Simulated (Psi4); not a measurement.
**One shape, several levels: doublet [P2]−**

Wanted: a comparison of 3 runs (UHF/STO-3G, UHF/3-21G, U-wB97X-V/def2-TZVPPD) of doublet [P2]−. 

The results are computed with Psi4 1.11.

**What is known from experiment.**

Diphosphorus, P₂: measured properties of the free molecule

All the values here are for P₂ in the gas and are taken from reference works.

Spectroscopy gives the geometry and the vibration of the molecule in its electronic ground state, X ¹Σg⁺. Ultraviolet spectroscopy puts the equilibrium P–P distance at 1.8931 Å [8]. Other compiled equilibrium distances are 1.8939 Å [5] and 1.89 Å [7], so the two more closely quoted lengths differ by 0.0008 Å. The harmonic vibrational constant ωₑ is given as 780.89 cm⁻¹ [5] and 780.8 cm⁻¹ [7]. Both are harmonic constants, to be compared with a calculated harmonic frequency; the observed fundamental lies a few cm⁻¹ lower because the bond is anharmonic.

Ionisation of the neutral molecule requires 10.53 eV [9] or 10.56 eV [7], a difference of 0.03 eV.

For dissociation into two phosphorus atoms, the energy D₀ of the ground state is 5.031 eV [5]. A second compilation gives a dissociation energy of 5.03 eV [6], and a third gives a P–P bond energy of 117 kcal/mol [4], or about 5.1 eV. D₀ is counted from the lowest vibrational level, so the well depth from a static calculation has to be reduced by the zero-point energy, about 0.05 eV, before the two are compared.

Thermochemical data give the enthalpy of formation of the gas from white phosphorus. The compiled values are 144.0 ± 2 kJ/mol at 298.15 K [3] and 143.65 ± 2.1 kJ/mol [1], which agree well within their uncertainties. An older value, 33.82 kcal/mol at 298.15 K [2], is lower by roughly 2 kJ/mol. White phosphorus is not the most stable form of the element, and a calculation that takes black phosphorus as its reference should give a larger enthalpy of formation.

Sources

[1] a printed reference work, on standard thermodynamic properties of minerals and elements
[2] a printed reference work, on heats and free energies of formation of compounds
[3] a printed reference work, on standard thermochemical values of elements and compounds
[4] a printed reference work, on lone pairs, electronegativity and diatomic bond energies
[5] a printed reference work, on spectroscopic constants of diatomic molecules
[6] a printed reference work, on electron affinities and diatomic molecule dissociation energies
[7] a printed reference work, on atomic polarizabilities and spectroscopic constants of diatomic molecules
[8] a printed reference work, on gas-phase molecular structures of inorganic molecules
[9] a printed reference work, on ionic radii, ionisation potentials and electron affinities

This is context; the session makes no direct comparison.

**1. The molecule**

[P2]−: 2 atoms, total charge -1, spin state doublet. As SMILES of the parent species, `P#P`. The bond length is the one measured for the parent species. That shape belongs to the parent species and isn't relaxed for this state.

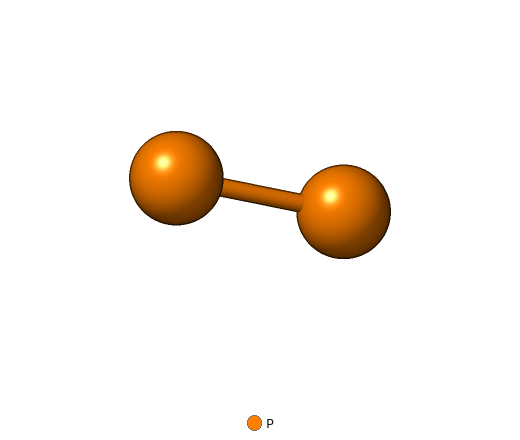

The structure, seen from a chosen angle (phosphorus orange).

**2. Energy and gradient at UHF/STO-3G (run 1)**

run.py reads:

```python
import psi4

psi4.set_memory('1600 MB')
psi4.set_num_threads(1)
psi4.core.set_output_file('p2.out', False)

molecule = psi4.geometry("""
-1 2
P      0.00000000     0.00000000     0.00000000
P      0.00000000     0.00000000     3.57800744
units bohr
symmetry c1
no_reorient
no_com
""")

psi4.set_options({
    'basis': 'STO-3G',
    'reference': 'uhf',
    'puream': True,
    'e_convergence': 1e-09,
    'd_convergence': 1e-08,
    'scf_type': 'pk',
    'maxiter': 100,
})

result, w = psi4.gradient("hf", molecule=molecule, return_wfn=True)
psi4.oeprop(w, "DIPOLE", "LOWDIN_CHARGES", "QUADRUPOLE")
print('gradient / Eh bohr^-1')
print(result.np.round(6))
print(f'energy = {w.energy():.10f} Eh')
for k, v in sorted(psi4.core.scalar_variables().items()):
    print(f'{k:45s} {v:18.10f}')
```

Command:

```
python run.py
```

p2.out:

```text
[...]
  Running in c1 symmetry.
[...]
  Nuclear repulsion =   62.884162141373302
[...]
  Multiplicity = 2
[...]
  Nalpha       = 16
  Nbeta        = 15
[...]
    Number of basis functions: 18
[...]
   @UHF iter   1:  -673.52281417246468   -9.49071e-01   3.05899e-03 DIIS/ADIIS
[...]
   @UHF iter   6:  -673.52439787974731   -1.14824e-11   7.22997e-09 DIIS
[...]
   @S^2 Observed:                7.509021830E-01
[...]
    Orbital Energies [Eh]
    ---------------------
    Alpha Occupied:
       1A    -78.329222     2A    -78.329122     3A     -6.705631
       4A     -6.704558     5A     -4.536790     6A     -4.535476
       7A     -4.525225     8A     -4.525100     9A     -4.524941
      10A     -4.523705    11A     -0.457408    12A     -0.186770
      13A      0.033050    14A      0.087057    15A      0.123776
      16A      0.230680
    Alpha Virtual:
      17A      0.566954    18A      0.954201
    Beta Occupied:
[...]
  @UHF Final Energy:  -673.52439787974731
   => Energetics <=
    Nuclear Repulsion Energy =             62.8841621413733023
    One-Electron Energy =               -1078.1328563264989953
    Two-Electron Energy =                 341.7242963053784024
    Total Energy =                       -673.5243978797473119
  UHF NO Occupations:
  HONO-2 :   14  A 1.9999999
  HONO-1 :   15  A 1.9995489
[...]
  -Total Gradient:
     Atom            X                  Y                   Z
    ------   -----------------  -----------------  -----------------
       1        0.000000000000     0.000000000000    -0.010068465252
       2       -0.000000000000    -0.000000000000     0.010068465232
[...]
```

The script printed:

```text
gradient / Eh bohr^-1
[[ 0.        0.       -0.010068]
 [-0.       -0.        0.010068]]
energy = -673.5243978797 Eh
CURRENT ENERGY                                   -673.5243978797
CURRENT REFERENCE ENERGY                         -673.5243978797
DD SOLVATION ENERGY                                 0.0000000000
HF KINETIC ENERGY                                 668.6530373738
HF POTENTIAL ENERGY                             -1342.1774352535
HF TOTAL ENERGY                                  -673.5243978797
HF VIRIAL RATIO                                     2.0072853337
NUCLEAR REPULSION ENERGY                           62.8841621414
ONE-ELECTRON ENERGY                             -1078.1328563265
PCM POLARIZATION ENERGY                             0.0000000000
PE ENERGY                                           0.0000000000
SCF ITERATION ENERGY                             -673.5243978797
SCF ITERATIONS                                      6.0000000000
SCF TOTAL ENERGY                                 -673.5243978797
TWO-ELECTRON ENERGY                               341.7242963054
```

Wall time 1.6 s (1 thread of Intel Xeon at 2.80GHz (Skylake/Cascade Lake), shared host); peak memory 0.18 GiB.

**3. Energy and forces at UHF/3-21G (run 2)**

p2.xyz reads:

```xyz
2
P2
P      0.000000     0.000000     0.000000
P      0.000000     0.000000     1.893400
```

run.py reads:

```python
import psi4

psi4.set_memory('1600 MB')
psi4.set_num_threads(1)
psi4.set_output_file('run.log', False)

with open('p2.xyz') as f:
    atoms = ''.join(f.readlines()[2:])
mol = psi4.geometry('-1 2\n' + atoms + 'symmetry c1')

psi4.set_options({
    'basis': '3-21G',
    'reference': 'uhf',
    'puream': True,
    'e_convergence': 1e-09,
    'd_convergence': 1e-08,
    'scf_type': 'pk',
    'maxiter': 100,
})

e_tot, wfn = psi4.gradient('scf', molecule=mol, return_wfn=True)
print('gradient / Eh bohr^-1')
print(e_tot.np.round(6))
print(f'energy = {wfn.energy():.10f} Eh')
for k, v in sorted(psi4.core.scalar_variables().items()):
    print(f'{k:45s} {v:18.10f}')
```

Command:

```
python run.py
```

run.log:

```text
[...]
  Running in c1 symmetry.
[...]
  Nuclear repulsion =   62.884162036944126
[...]
  Multiplicity = 2
[...]
  Nalpha       = 16
  Nbeta        = 15
[...]
    Number of basis functions: 26
[...]
   @UHF iter   1:  -677.95679533666112   -4.86119e-01   6.14890e-03 ADIIS/DIIS
[...]
   @UHF iter  10:  -677.97831413877179   -5.68434e-13   8.66041e-10 DIIS
[...]
   @S^2 Observed:                7.543449241E-01
[...]
  @UHF Final Energy:  -677.97831413877179
   => Energetics <=
    Nuclear Repulsion Energy =             62.8841620369441259
    One-Electron Energy =               -1072.4307914987507502
    Two-Electron Energy =                 331.5683153230349376
    Total Energy =                       -677.9783141387717933
  UHF NO Occupations:
  HONO-2 :   14  A 1.9992734
  HONO-1 :   15  A 1.9986090
[...]
 Multipole Moments:
 ------------------------------------------------------------------------------------
     Multipole            Electronic (a.u.)      Nuclear  (a.u.)        Total (a.u.)
 ------------------------------------------------------------------------------------
 L = 1.  Multiply by 2.5417464519 to convert [e a0] to [Debye]
 Dipole X            :         -0.0000000            0.0000000           -0.0000000
 Dipole Y            :         -0.0000000            0.0000000           -0.0000000
 Dipole Z            :         -0.0000000            0.0000000           -0.0000000
 Magnitude           :                                                    0.0000000
[...]
  -Total Gradient:
     Atom            X                  Y                   Z
    ------   -----------------  -----------------  -----------------
       1        0.000000000000    -0.000000000000     0.098905258995
       2       -0.000000000000     0.000000000000    -0.098905258995
[...]
```

Standard output:

```text
gradient / Eh bohr^-1
[[ 0.       -0.        0.098905]
 [-0.        0.       -0.098905]]
energy = -677.9783141388 Eh
CURRENT ENERGY                                   -677.9783141388
CURRENT REFERENCE ENERGY                         -677.9783141388
DD SOLVATION ENERGY                                 0.0000000000
HF KINETIC ENERGY                                 677.9477976225
HF POTENTIAL ENERGY                             -1355.9261117612
HF TOTAL ENERGY                                  -677.9783141388
HF VIRIAL RATIO                                     2.0000450131
NUCLEAR REPULSION ENERGY                           62.8841620369
ONE-ELECTRON ENERGY                             -1072.4307914988
PCM POLARIZATION ENERGY                             0.0000000000
PE ENERGY                                           0.0000000000
SCF ITERATION ENERGY                             -677.9783141388
SCF ITERATIONS                                     10.0000000000
SCF TOTAL ENERGY                                 -677.9783141388
TWO-ELECTRON ENERGY                               331.5683153230
```

Wall time 1.7 s (1 thread of Intel Xeon at 2.80GHz (Skylake/Cascade Lake), shared host); peak memory 0.18 GiB.

**4. A single-point energy at U-wB97X-V/def2-TZVPPD (run 3)**

input.inp reads:

```
memory 1600 mb

molecule mol {
  -1 2
  P      0.000000     0.000000     0.000000
  P      0.000000     0.000000     1.893400
  units angstrom
  symmetry c1
}

set {
  basis def2-TZVPPD
  reference uks
  puream true
  e_convergence 1e-09
  d_convergence 1e-08
  scf_type pk
  dft_radial_points 99
  dft_spherical_points 590
  maxiter 100
}

result, w = energy('wb97x-v', return_wfn=True)
print_variables()
```

Command:

```
psi4 input.inp input.out -n 1
```

input.out:

```text
[...]
  Running in c1 symmetry.
[...]
  Nuclear repulsion =   62.884162036944126
[...]
  Multiplicity = 2
[...]
  Nalpha       = 16
  Nbeta        = 15
[...]
    Number of basis functions: 96
[...]
   @UKS iter   1:  -682.52044974244893   -5.07589e-01   5.15138e-03 DIIS/ADIIS
[...]
   @UKS iter  10:  -682.60922693985174   -4.22915e-11   9.23454e-09 DIIS
[...]
   @S^2 Observed:                7.592719985E-01
[...]
  @UKS Final Energy:  -682.60922693985174
   => Energetics <=
    Nuclear Repulsion Energy =             62.8841620369441259
    One-Electron Energy =               -1076.5648386076572933
    Two-Electron Energy =                 365.9714209148785358
    DFT Exchange-Correlation Energy =     -35.0278257444044243
    Empirical Dispersion Energy =           0.0000000000000000
    VV10 Nonlocal Energy =                  0.1278544603872768
    Total Energy =                       -682.6092269398517374
[...]
 Multipole Moments:
 ------------------------------------------------------------------------------------
     Multipole            Electronic (a.u.)      Nuclear  (a.u.)        Total (a.u.)
 ------------------------------------------------------------------------------------
 L = 1.  Multiply by 2.5417464519 to convert [e a0] to [Debye]
 Dipole X            :          0.0000000            0.0000000            0.0000000
 Dipole Y            :          0.0000000            0.0000000            0.0000000
 Dipole Z            :          0.0000000            0.0000000            0.0000000
 Magnitude           :                                                    0.0000000
[...]
```

Run time: 18 s. Hardware: 1 thread of Intel Xeon at 2.80GHz (Skylake/Cascade Lake), shared host; peak memory 0.71 GiB.

**5. The series**

```csv
run,level,task,integration grid,energy (Eh),HOMO energy (eV),LUMO energy (eV),⟨S²⟩,wall time
1,UHF/STO-3G,gradient,–,-673.524398,6.28,15.43,0.751,1.6 s
2,UHF/3-21G,gradient,–,-677.978314,-0.45,6.84,0.754,1.7 s
3,U-wB97X-V/def2-TZVPPD,energy,99 radial × 590 angular,-682.609227,-0.49,5.34,0.759,18 s
```

**6. Summary of results**

| quantity | value |
| --- | --- |
| run 3: total energy | -682.60923 Eh |
| run 3: HOMO energy (highest over α and β) | -0.49 eV |
| run 3: LUMO energy (lowest over α and β) | 5.34 eV |
| run 3: ⟨S²⟩ | 0.759 |

**Reading.** In run 1 the HOMO lies above zero, so the outermost electron may be held by the basis alone. In run 1 the basis is minimal, so the values are rough. All runs together took 21 s, the longest 18 s.
